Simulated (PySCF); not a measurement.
**CCSDT(Q)/cc-pVDZ run of Cl2 (SMILES ClCl)**

Aim: a single-point energy of Cl2. Input form: a Python script.

The calculation is run with PySCF 2.14.0.

10 further runs of the same task are left out: 1 that didn't finish, 9 set aside as unsound or not needed.

**What is known from experiment.**

Molecular chlorine, $\mathrm{Cl_2}$: measured properties

Chlorine is a diatomic gas under ordinary conditions. The values below are compiled ones from reference works and describe the gaseous molecule.

Spectroscopy gives an equilibrium bond length of $0.1989\ \mathrm{nm}$ [7]. Another compilation has $1.99\ \text{Å}$ [2], and an old value from band spectra is $1.98\ \text{Å}$ [8]. The harmonic constant of the stretching vibration is listed as $559.7\ \mathrm{cm^{-1}}$ [2]. An older spectroscopic value of $564.9\ \mathrm{cm^{-1}}$ [7] is doubtful, since it lies above the usual harmonic constant of about $560\ \mathrm{cm^{-1}}$, and the observed fundamental is lower still.

The spectroscopic dissociation energy $D_0$ is $2.481\ \mathrm{eV}$ [7]. The bond dissociation energy at $298\ \mathrm{K}$, from thermochemical data, is $58.2\ \mathrm{kcal/mol}$ [5], or about $2.5\ \mathrm{eV}$; the same figure is also tabulated simply as the bond energy [6]. The value at $298\ \mathrm{K}$ is expected to exceed $D_0$ by about $0.04\ \mathrm{eV}$, because it includes the thermal enthalpy of the atoms and the molecule. A static calculation without spin-orbit coupling should give a well deeper than $D_0$ by roughly $0.1\ \mathrm{eV}$, about one third of it from zero-point energy and the rest from the spin-orbit lowering of the two free atoms.

The first ionization energy is given as $11.48 \pm 0.01\ \mathrm{eV}$ [1] and as $11.50\ \mathrm{eV}$ [2]. For the electron affinity there are two older values, $2.44\ \mathrm{eV}$ [13] and $2.5\ \mathrm{eV}$ [12]. Both are close to the accepted adiabatic affinity of about $2.4\ \mathrm{eV}$; the vertical affinity is much smaller, as the bond lengthens considerably in the anion.

The mean polarizability volume is $4.50\ \text{Å}^3$ from molar refraction [11]. Other compiled values are $4.6 \times 10^{-30}\ \mathrm{m^3}$ [10] and an older $46.1 \times 10^{-25}\ \mathrm{cm^3}$ [9], which agree with each other at about $4.6\ \text{Å}^3$.

The molar heat capacity of the gas at constant pressure is $34.13\ \mathrm{J\,K^{-1}\,mol^{-1}}$ at $288.15\ \mathrm{K}$ and $1\ \mathrm{atm}$ [4]. At constant volume it is $6.01\ \mathrm{cal\,K^{-1}\,mol^{-1}}$ at room temperature [3], slightly below the usual value of roughly $6.1$ in the same unit.

Sources

[1] a printed reference work, on ionization potentials of molecular species
[2] a printed reference work, on atomic polarizabilities and spectroscopic constants of diatomic molecules
[3] a printed reference work, on kinetic theory and specific heats of gases
[4] a printed reference work, on heat capacities of gases and energy equipartition
[5] a printed reference work, on bond dissociation energies of gaseous molecules
[6] a printed reference work, on lone pairs, electronegativity and diatomic bond energies
[7] a printed reference work, on molecular spectroscopy data for small molecules
[8] a printed reference work, on interatomic potentials and constants of diatomic molecules
[9] a printed reference work, on high-pressure gas chromatography with supercritical mobile phases
[10] a printed reference work, on induced dipole interactions and molecular polarizabilities
[11] a printed reference work, on dipole moments and polarizabilities of small molecules
[12] a printed reference work, on ionization and excitation processes in gas plasmas
[13] a printed reference work, on molecular dipole moments, polarizabilities and electron affinities

This is context; the session makes no direct comparison.

## 1. The molecule

Cl2: 2 atoms, total charge 0, spin state singlet. As SMILES, `ClCl`. The shape is that of a GFN2-xTB optimisation.

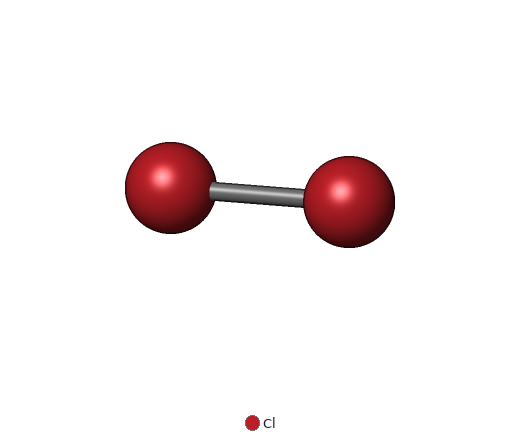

The structure, seen from a chosen angle (chlorine red).

## 2. The energy at CCSDT(Q)/cc-pVDZ

mol.xyz

```xyz
2

Cl     0.859850    -0.286310     0.440860
Cl    -0.859850     0.286310    -0.440860
```

input.py

```python
from pyscf import gto, scf, cc

mol = gto.M(
    atom='mol.xyz',
    max_memory=1860,
    basis='cc-pvdz',
    verbose=4,
)

myscf = scf.RHF(mol)
myscf.diis_space = 2
myscf.kernel()

mycc = cc.CCSDT(myscf, frozen=10)
mycc.kernel()
e_bracket, e_q = mycc.ccsdt_q()
energy = mycc.e_tot + e_q
print('E = %.10f Eh' % energy)
```

Launch:

```console
$ OMP_NUM_THREADS=1 python input.py
```

What it wrote:

```text
PySCF version 2.14.0

[INPUT] num. atoms = 2
[INPUT] num. electrons = 34
[INPUT] charge = 0
[INPUT] spin (= nelec alpha-beta = 2S) = 0
[INPUT] symmetry False subgroup None
[INPUT] Mole.unit = angstrom
[INPUT] Symbol           X                Y                Z      unit          X                Y                Z       unit  Magmom
[INPUT]  1 Cl     0.859850000000  -0.286310000000   0.440860000000 AA    1.624881008207  -0.541047486724   0.833104659276 Bohr   0.0
[INPUT]  2 Cl    -0.859850000000   0.286310000000  -0.440860000000 AA   -1.624881008207   0.541047486724  -0.833104659276 Bohr   0.0

nuclear repulsion = 75.8738341510311
number of shells = 10
number of NR pGTOs = 82
number of NR cGTOs = 36
basis = cc-pvdz
ecp = {}

******** <class 'pyscf.scf.hf.RHF'> ********
method = RHF
initial guess = minao
damping factor = 0
level_shift factor = 0
DIIS = <class 'pyscf.scf.diis.CDIIS'>
diis_start_cycle = 1
diis_space = 2
diis_damp = 0
SCF conv_tol = 1e-09
SCF conv_tol_grad = None
SCF max_cycles = 50
direct_scf = True
direct_scf_tol = 1e-13
Set gradient conv threshold to 3.16228e-05
Initial guess from minao.
init E= -919.033963926734
  HOMO = -0.360154882178763  LUMO = -0.127905172283715  gap/eV = 6.31984
cycle= 1 E= -918.947172494665  delta_E= 0.0868  |g|= 0.212  |ddm|= 1.34
  HOMO = -0.46619636014214  LUMO = 0.00526608517686422  gap/eV = 12.82915
cycle= 2 E= -918.959316121224  delta_E= -0.0121  |g|= 0.0781  |ddm|= 0.212
  HOMO = -0.446694381380629  LUMO = 0.030366228938038  gap/eV = 12.98148
cycle= 3 E= -918.960877549462  delta_E= -0.00156  |g|= 0.0122  |ddm|= 0.0589
  HOMO = -0.447775480847463  LUMO = 0.0308879059136102  gap/eV = 13.02509
cycle= 4 E= -918.960944851558  delta_E= -6.73e-05  |g|= 0.00394  |ddm|= 0.0107
  HOMO = -0.447396601322536  LUMO = 0.0319333230637404  gap/eV = 13.04323
cycle= 5 E= -918.960952409723  delta_E= -7.56e-06  |g|= 0.000906  |ddm|= 0.00457
  HOMO = -0.44769463269531  LUMO = 0.0316292211369282  gap/eV = 13.04307
cycle= 6 E= -918.960952643788  delta_E= -2.34e-07  |g|= 0.000331  |ddm|= 0.000848
  HOMO = -0.44762128294015  LUMO = 0.0317217196630366  gap/eV = 13.04359
cycle= 7 E= -918.960952675038  delta_E= -3.12e-08  |g|= 7.2e-05  |ddm|= 0.00025
  HOMO = -0.447629055609556  LUMO = 0.0317186695334168  gap/eV = 13.04372
cycle= 8 E= -918.960952677651  delta_E= -2.61e-09  |g|= 2.49e-05  |ddm|= 6.7e-05
  HOMO = -0.447626246782927  LUMO = 0.0317241231923093  gap/eV = 13.04379
cycle= 9 E= -918.960952677957  delta_E= -3.06e-10  |g|= 6.01e-06  |ddm|= 3.1e-05
  HOMO = -0.44762829465348  LUMO = 0.0317219804784741  gap/eV = 13.04379
Extra cycle  E= -918.96095267797  delta_E= -1.25e-11  |g|= 2.23e-06  |ddm|= 5.84e-06
converged SCF energy = -918.96095267797

******** <class 'pyscf.cc.rccsdt.RCCSDT'> ********
RCCSDT nocc = 7, nmo = 26
Allocating only the i<=j<=k part of the T3 amplitude in memory
frozen orbitals 10
max_cycle = 50
conv_tol = 1e-07
conv_tol_normt = 1e-06
diis with the T3 amplitude
diis_space = 6
diis_start_cycle = 0
diis_start_energy_diff = 1e+09
einsum_backend: numpy
_make_eris_incore_RCCSDT
blksize  7    blksize_oovv  4    blksize_oooo  4    blksize_vvvv  1

WARN: A large `blksize` is being used, which may cause large memory consumption
      for storing contraction intermediates. If memory is sufficient, consider using
      `pyscf.cc.rccsdt_highm.RCCSDT` instead.

Approximate memory usage estimate
Init t2, MP2 energy = -919.231884801855  E_corr(MP2) -0.270932123885
Init E_corr(RCCSDT) = -0.270932123884642
cycle =  1  E_corr(RCCSDT) = -0.289430395768  dE = -1.849827188360e-02  norm(d tamps) = 4.79652466e-02
cycle =  2  E_corr(RCCSDT) = -0.299681757309  dE = -1.025136154049e-02  norm(d tamps) = 2.36318353e-02
cycle =  3  E_corr(RCCSDT) = -0.302044952133  dE = -2.363194824474e-03  norm(d tamps) = 9.21931961e-03
cycle =  4  E_corr(RCCSDT) = -0.303598729344  dE = -1.553777210583e-03  norm(d tamps) = 4.74789030e-03
cycle =  5  E_corr(RCCSDT) = -0.303443435310  dE =  1.552940341055e-04  norm(d tamps) = 1.39334303e-03
cycle =  6  E_corr(RCCSDT) = -0.303340937161  dE =  1.024981490713e-04  norm(d tamps) = 6.02681698e-04
cycle =  7  E_corr(RCCSDT) = -0.303383524338  dE = -4.258717729905e-05  norm(d tamps) = 3.25136297e-04
cycle =  8  E_corr(RCCSDT) = -0.303388330502  dE = -4.806163646787e-06  norm(d tamps) = 1.25752435e-04
cycle =  9  E_corr(RCCSDT) = -0.303382516993  dE =  5.813508286934e-06  norm(d tamps) = 4.56175120e-05
cycle = 10  E_corr(RCCSDT) = -0.303381461799  dE =  1.055194595756e-06  norm(d tamps) = 1.88475310e-05
cycle = 11  E_corr(RCCSDT) = -0.303381170787  dE =  2.910114625942e-07  norm(d tamps) = 5.89817682e-06
cycle = 12  E_corr(RCCSDT) = -0.303381141235  dE =  2.955229239099e-08  norm(d tamps) = 2.41304355e-06
cycle = 13  E_corr(RCCSDT) = -0.303381090147  dE =  5.108792233699e-08  norm(d tamps) = 8.75286210e-07
RCCSDT converged
E(RCCSDT) = -919.264333768117   E_corr = -0.3033810901469999
E_corr(same-spin) = -0.0683446973760914
E_corr(oppo-spin) = -0.235036392770908
_make_eris_incore_RCCSDT
[Q] correction = -5.595073452020e-04    (Q) correction = -7.185543058402e-04
E = -919.2650523224 Eh
```

Run time: 33 s. Hardware: 1 thread of Intel Xeon Platinum 8375C at 2.90GHz (Ice Lake), shared host; peak memory 0.27 GiB.

## 3. Summary of results

At CCSDT(Q)/cc-pVDZ, 10 core orbitals frozen:

| quantity | value |
| --- | --- |
| total energy | -919.26505 Eh |
| dipole moment (Hartree–Fock density) | 0.00 D |
| HOMO energy (Hartree–Fock orbitals) | -12.18 eV |
| LUMO energy (Hartree–Fock orbitals) | 0.86 eV |
| HOMO–LUMO gap (Hartree–Fock orbitals) | 13.04 eV |
| correlation energy (10 core orbitals frozen) | -304.1 mEh |
| T1 diagnostic | 0.007 |
